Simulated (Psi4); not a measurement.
**H2Se (hydrogen selenide) at MP2/aug-cc-pVDZ (Cholesky decomposition, density fitting for correlation, cholesky tolerance 1e-05, sweep point 7)**

Aim: the vertical singlet–triplet gap of H2Se (hydrogen selenide) at MP2/aug-cc-pVDZ (Cholesky decomposition, density fitting for correlation, cholesky tolerance 1e-05, sweep point 7), from 2 runs. 

The calculation is run with Psi4 1.11.

4 further runs of the same task are left out: 2 for a known fault of the program, 2 set aside as unsound or not needed.

**Experimental background.**

All values here are for gaseous H₂Se and are taken from reference works.

Infrared spectroscopy gives the three fundamentals of the ground state, X ¹A₁: the symmetric stretch ν₁ at 2344.5 cm⁻¹, the bend ν₂ at 1034.2 cm⁻¹ and the antisymmetric stretch ν₃ at 2357.8 cm⁻¹ [1]. The two stretches are thus only 13.3 cm⁻¹ apart. These are observed transitions, not harmonic wavenumbers. Anharmonicity places the stretches roughly 90 cm⁻¹, and the bend roughly 20 cm⁻¹, below the harmonic values that a static calculation yields.

Infrared and microwave spectroscopy together give the ground-state rotational constants A₀ = 8.1703 cm⁻¹, B₀ = 7.7272 cm⁻¹ and C₀ = 3.9013 cm⁻¹ [1]. They are averaged over the zero-point vibration, which makes C₀ slightly smaller than the constant of the equilibrium geometry. The same techniques give a ground-state H–Se–H angle of 91° [1].

Other compiled structural data agree closely with this angle, at 91.0° [3] and 90.6° [5]. The Se–H bond length is listed as 1.46 Å [3] and as 1.47 Å [4]; the longer figure is an old one, and the usual length is 1.46 Å. The compiled angles and lengths describe the geometry well enough for a general check, but they are not a fine test of a calculated structure.

Ultraviolet absorption shows a diffuse A–X band with its maximum at 1970 Å [1], or about 6.3 eV. This is the position of greatest absorption, not the origin of the electronic transition. Rydberg series in the ultraviolet converge to a first ionisation potential of 9.881 eV [1]. Another compiled value for the first ionisation energy is 9.892 ± 0.005 eV [2], higher by 0.011 eV, or about twice the quoted uncertainty.

For the electric dipole moment, a compiled value of 0.4 D [3] is old and coarse. It is well below the usual value of about 0.63 D and is a poor reference for a calculated moment.

Sources

[1] a printed reference work, on molecular constants of electronic states of triatomic hydrides
[2] a printed reference work, on ionisation energies of gas-phase atoms and small molecules
[3] a printed reference work, on dipole moments and bond data of small molecules
[4] a printed reference work, on XH stretching frequencies of simple hydrides
[5] a printed reference work, on bond lengths and angles of gas-phase molecules

This is context; the session makes no direct comparison.

## (1) The molecule

H2Se: 3 atoms, total charge 0, spin state singlet. As SMILES, `[SeH2]`. The shape comes from GFN2-xTB, which is rough for such elements, and wasn't checked as a minimum.

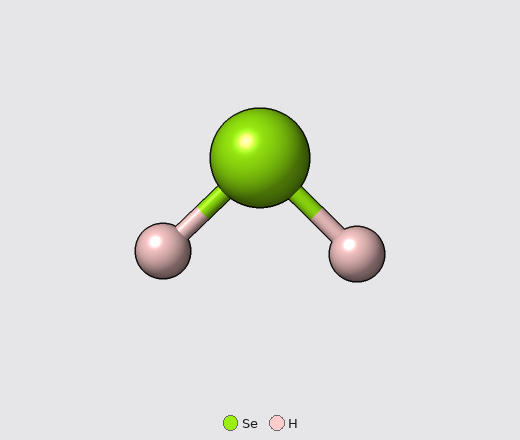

Viewed from a chosen angle; selenium green, hydrogen pink.

## (2) A single-point energy at MP2/aug-cc-pVDZ (Cholesky decomposition, density fitting for correlation, cholesky tolerance 1e-05, sweep point 7)

calc.inp

```
memory 1600 MB

molecule system {
  0 1
  Se     0.549910    -0.269430     0.274820
  H      0.044450     1.070610     0.141020
  H     -0.594360    -0.801190    -0.415830
  symmetry c1
}

set basis aug-cc-pVDZ
set reference rhf
set puream true
set scf_type cd
set num_frozen_docc 9
set cholesky_tolerance 1e-05

energy("mp2")
```

Launch:

```
$ psi4 -i calc.inp -o calc.out -n 1
```

calc.out:

```text
[...]
  Running in c1 symmetry.
[...]
  Nuclear repulsion =   25.273568766473524
[...]
  Multiplicity = 1
[...]
  Nalpha       = 18
  Nbeta        = 18
[...]
    Number of basis functions: 54
[...]
   @RHF iter   1: -2400.66474438718160   -2.64683e+00   1.61221e-02 ADIIS/DIIS
[...]
   @RHF iter  10: -2400.97423645054596    4.09273e-12   2.29674e-09 DIIS
[...]
    Orbital Energies [Eh]
    ---------------------
    Doubly Occupied:
       1A   -460.891998     2A    -60.690079     3A    -54.292631
       4A    -54.292167     5A    -54.291469     6A     -8.932081
       7A     -6.667086     8A     -6.664205     9A     -6.658305
      10A     -2.652288    11A     -2.649748    12A     -2.642796
      13A     -2.639384    14A     -2.638835    15A     -0.938659
      16A     -0.561423    17A     -0.480558    18A     -0.359404
[...]
  @RHF Final Energy: -2400.97423645054596
   => Energetics <=
    Nuclear Repulsion Energy =             25.2735687664735238
    One-Electron Energy =               -3394.6093809381400206
    Two-Electron Energy =                 968.3615757211204027
    Total Energy =                      -2400.9742364505459591
[...]
 Multipole Moments:
 ------------------------------------------------------------------------------------
     Multipole            Electronic (a.u.)      Nuclear  (a.u.)        Total (a.u.)
 ------------------------------------------------------------------------------------
 L = 1.  Multiply by 2.5417464519 to convert [e a0] to [Debye]
 Dipole X            :          1.6365651           -1.9401519           -0.3035868
 Dipole Y            :         -0.7211192            0.8548884            0.1337692
 Dipole Z            :          0.0000000            0.0000000            0.0000000
 Magnitude           :                                                    0.3317517
[...]
```

It took 6 s on 1 thread of Intel Xeon 6975P-C (Granite Rapids), shared host; peak memory 0.44 GiB.

## (3) The triplet at the same level

h2se.dat

```
memory 1600 MB

molecule {
  0 3
  Se     0.549910    -0.269430     0.274820
  H      0.044450     1.070610     0.141020
  H     -0.594360    -0.801190    -0.415830
  units angstrom
  symmetry c1
}

set {
  reference uhf
  puream true
  scf_type cd
  num_frozen_docc 9
  cholesky_tolerance 1e-05
  maxiter 150
}

energy("mp2/aug-cc-pVDZ")
```

Launch:

```
$ psi4 -n 1 h2se.dat h2se.out
```

h2se.out:

```text
[...]
  Running in c1 symmetry.
[...]
  Nuclear repulsion =   25.273568766473524
[...]
  Multiplicity = 3
[...]
  Nalpha       = 19
  Nbeta        = 17
[...]
    Number of basis functions: 54
[...]
   @UHF iter   1: -2400.60563988661534   -2.58772e+00   1.38493e-02 ADIIS/DIIS
[...]
   @UHF iter  17: -2400.79161735996513    2.27374e-12   5.15913e-09 DIIS
[...]
   @S^2 Observed:                2.011270975E+00
[...]
    Orbital Energies [Eh]
    ---------------------
    Alpha Occupied:
       1A   -461.023849     2A    -60.821396     3A    -54.426740
       4A    -54.421880     5A    -54.421513     6A     -9.068420
       7A     -6.807739     8A     -6.794966     9A     -6.792106
      10A     -2.783439    11A     -2.781426    12A     -2.776992
      13A     -2.774775    14A     -2.771449    15A     -1.088071
      16A     -0.653660    17A     -0.590260    18A     -0.539128
      19A     -0.144744
    Alpha Virtual:
      20A      0.034686    21A      0.051118    22A      0.062079
      23A      0.066508    24A      0.100176    25A      0.143556
[...]
  @UHF Final Energy: -2400.79161735996513
   => Energetics <=
    Nuclear Repulsion Energy =             25.2735687664735238
    One-Electron Energy =               -3390.1038594081664996
    Two-Electron Energy =                 964.0386732817281654
    Total Energy =                      -2400.7916173599646754
  UHF NO Occupations:
  HONO-2 :   17  A 1.9953816
  HONO-1 :   18  A 1.0000000
[...]
 Multipole Moments:
 ------------------------------------------------------------------------------------
     Multipole            Electronic (a.u.)      Nuclear  (a.u.)        Total (a.u.)
 ------------------------------------------------------------------------------------
 L = 1.  Multiply by 2.5417464519 to convert [e a0] to [Debye]
 Dipole X            :          2.5043342           -1.9401519            0.5641823
 Dipole Y            :         -1.1035751            0.8548884           -0.2486867
 Dipole Z            :          0.0000000            0.0000000            0.0000000
 Magnitude           :                                                    0.6165604
[...]
```

Run time: 6.6 s. Hardware: 1 thread of Intel Xeon 6975P-C (Granite Rapids), shared host; peak memory 0.44 GiB.

## (4) Summary of results

At MP2/aug-cc-pVDZ (Cholesky decomposition, density fitting for correlation, cholesky tolerance 1e-05, sweep point 7), 9 core orbitals frozen:

| quantity | value |
| --- | --- |
| singlet: total energy | -2401.12980 Eh |
| singlet: HOMO energy (Hartree–Fock orbitals) | -9.78 eV |
| singlet: LUMO energy (Hartree–Fock orbitals) | 0.94 eV |
| singlet: HOMO–LUMO gap (Hartree–Fock orbitals) | 10.72 eV |
| singlet: correlation energy (9 core orbitals frozen) | -155.6 mEh |
| triplet: total energy | -2400.93231 Eh |
| triplet: HOMO energy (Hartree–Fock orbitals) (highest over α and β) | -3.94 eV |
| triplet: LUMO energy (Hartree–Fock orbitals) (lowest over α and β) | -2.39 eV |
| triplet: correlation energy (9 core orbitals frozen) | -140.7 mEh |
| triplet: ⟨S²⟩ of the reference determinant | 2.011 |
| vertical energy of the triplet above the singlet | 5.374 eV |

At this shape the triplet lies 5.37 eV (518 kJ/mol) above the singlet.
